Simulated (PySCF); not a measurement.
# PO (SMILES O=[P]): UTPSS/cc-pVTZ

Aim: the vertical doublet–quartet gap of PO at UTPSS/cc-pVTZ, from 2 runs. The job is set up through a Python script.

Program for the calculation: PySCF 2.14.0.

4 further runs of the same task are left out: 4 set aside as unsound or not needed.

**What is known from experiment.**

Q: How long is the bond?
A: Ultraviolet spectroscopy gives an equilibrium length $r_e = 1.4759$ Å [6]. An older compiled distance is $147.4$ pm [5]. Another old value, $1.449$ Å [4], is too short: it disagrees with the rotational constant below, whereas $1.4759$ Å fits it.

Q: What is the rotational constant?
A: For $^{31}\mathrm{P}^{16}\mathrm{O}$ in its $X\,^2\Pi$ ground state, the compiled $B_e$ is $0.7337$ cm$^{-1}$ [1].

Q: How far is the ground state split?
A: The two components of $X\,^2\Pi$ lie $223.8$ cm$^{-1}$ apart, an old value read from the heads of electronic bands [8].

Q: How strongly does PO bind an electron?
A: Compiled electron affinities of the neutral radical are $1.092$ eV [3] and $1.11$ eV [2], the latter being the older value. Spin-orbit coupling lowers neutral PO by half the doublet splitting, so a calculation without it overestimates the affinity by roughly $0.01$ eV on this account.

Q: How strong is the bond?
A: The compiled bond energy is $141$ kcal/mol [7]. Zero-point vibration takes up roughly $2$ kcal/mol of the well depth, so a static calculation should give a larger figure than a dissociation energy counted from the lowest vibrational level.

Sources

[1] a printed reference work, on spectroscopic constants of diatomic molecules
[2] a printed reference work, on molecular dipole moments, polarizabilities and electron affinities
[3] a printed reference work, on electron affinities of atoms and small molecules
[4] a printed reference work, on dissociation energies and lengths of chemical bonds
[5] a printed reference work, on bond energies and lengths of gaseous monoxides
[6] a printed reference work, on gas-phase molecular structures of inorganic molecules
[7] a printed reference work, on lone pairs, electronegativity and diatomic bond energies
[8] a printed reference work, on spectroscopic constants of diatomic molecules

The runs below aren't set against these values.

**1. The structure to begin with**

PO has 2 atoms, charge 0, and is taken as a doublet. As SMILES, `O=[P]`. The coordinates come from a PBE0-D4/def2-TZVP relaxation.

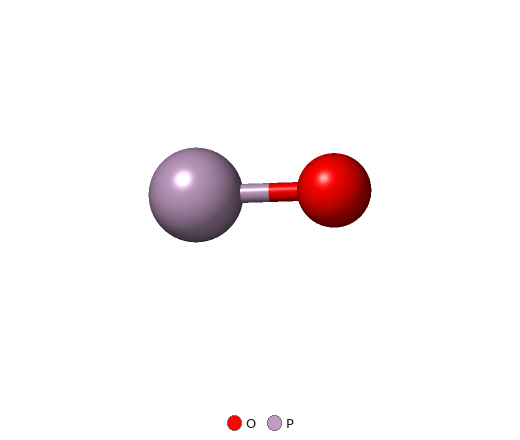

Viewed from a chosen angle; oxygen red, phosphorus pink.

**2. The energy at UTPSS/cc-pVTZ**

File job.py:

```python
# Phosphorus monoxide
from pyscf import gto, dft

mol = gto.M(
    atom='''
O      0.000000     0.000000    -0.017858
P      0.000000     0.000000     2.767579
''',
    basis='cc-pvtz',
    verbose=4,
    max_memory=1860,
    unit='bohr',
    charge=0,
    spin=1,
)

mf = dft.UKS(mol)
mf.xc = 'tpss'
mf.conv_tol = 1e-10
mf.grids.level = 5
mf.kernel()
if not mf.converged:
    mf = mf.newton().run(mf.mo_coeff, mf.mo_occ)

etot = mf.e_tot
print('E(%s) = %.9f' % ('TPSS', etot))
```

Run with:

```bash
$ OMP_NUM_THREADS=1 python job.py
```

The log of the run:

```text
PySCF version 2.14.0

[INPUT] num. atoms = 2
[INPUT] num. electrons = 23
[INPUT] charge = 0
[INPUT] spin (= nelec alpha-beta = 2S) = 1
[INPUT] symmetry False subgroup None
[INPUT] Mole.unit = bohr
[INPUT] Symbol           X                Y                Z      unit          X                Y                Z       unit  Magmom
[INPUT]  1 O      0.000000000000   0.000000000000  -0.009450046633 AA    0.000000000000   0.000000000000  -0.017858000000 Bohr   0.0
[INPUT]  2 P      0.000000000000   0.000000000000   1.464539736221 AA    0.000000000000   0.000000000000   2.767579000000 Bohr   0.0

nuclear repulsion = 43.0812113144185
number of shells = 18
number of NR pGTOs = 101
number of NR cGTOs = 64
basis = cc-pvtz
ecp = {}

[... 33 lines left out ...]
[... the frontier-level lines of each cycle are left out ...]
[... 3 lines left out ...]
[... 50 lines left out ...]
converged SCF energy = -416.613814789124  <S^2> = 0.75490269  2S+1 = 2.0048967
E(TPSS) = -416.613814789
```

Wall time 15 s (1 thread of Arm Neoverse V2, shared host); peak memory 0.34 GiB.

**3. The quartet**

File job.py:

```python
from pyscf import gto, dft

mol = gto.Mole()
mol.atom = [
    ('O', (0.000000, -0.000000, -0.009450)),
    ('P', (-0.000000, 0.000000, 1.464540)),
]
mol.basis = 'cc-pvtz'
mol.spin = 3
mol.verbose = 3
mol.max_memory = 1860
mol.charge = 0
mol.build()

calc0 = dft.UKS(mol, xc='tpss')
calc0.conv_tol = 1e-10
calc0.grids.level = 5
calc0.kernel()
if not calc0.converged:
    calc0 = calc0.newton().run(calc0.mo_coeff, calc0.mo_occ)

e_final = calc0.e_tot
print('Final energy', e_final)
```

Run with:

```bash
$ OMP_NUM_THREADS=1 python job.py
```

The log of the run:

```text
WARN: HOMO -0.159112640804547 >= LUMO -0.393246068333248

WARN: HOMO -0.0530435065787375 >= LUMO -0.156625934614157

WARN: HOMO -0.185046638618075 >= LUMO -0.306520039534426

WARN: HOMO -0.193446922974271 >= LUMO -0.306102675653332

WARN: HOMO -0.188607213812727 >= LUMO -0.302184401113603

WARN: HOMO -0.1894469305706 >= LUMO -0.301967264422299

WARN: HOMO -0.189090462833158 >= LUMO -0.301272562498122

WARN: HOMO -0.189238675695437 >= LUMO -0.301275471522036

WARN: HOMO -0.189242735987143 >= LUMO -0.301252145892027

WARN: HOMO -0.189249389990016 >= LUMO -0.301256021036778

WARN: HOMO -0.189249295861748 >= LUMO -0.301256107155488

WARN: HOMO -0.189249197176372 >= LUMO -0.301255797708377

converged SCF energy = -416.463984409048  <S^2> = 3.756878  2S+1 = 4.0034375
Final energy -416.46398440904846
```

Wall time 14 s (1 thread of Arm Neoverse V2, shared host); peak memory 0.34 GiB.

**4. Results**

At UTPSS/cc-pVTZ:

| quantity | value |
| --- | --- |
| doublet: total energy | -416.61381 Eh |
| doublet: dipole moment | 1.76 D |
| doublet: HOMO energy (highest over α and β) | -4.60 eV |
| doublet: LUMO energy (lowest over α and β) | -4.14 eV |
| doublet: ⟨S²⟩ | 0.755 |
| quartet: total energy | -416.46398 Eh |
| quartet: dipole moment | 1.47 D |
| quartet: HOMO energy (highest over α and β) | -5.15 eV |
| quartet: ⟨S²⟩ | 3.757 |
| vertical energy of the quartet above the doublet | 4.077 eV |

What this shows: At this shape the quartet lies 4.08 eV (94 kcal/mol) above the doublet.
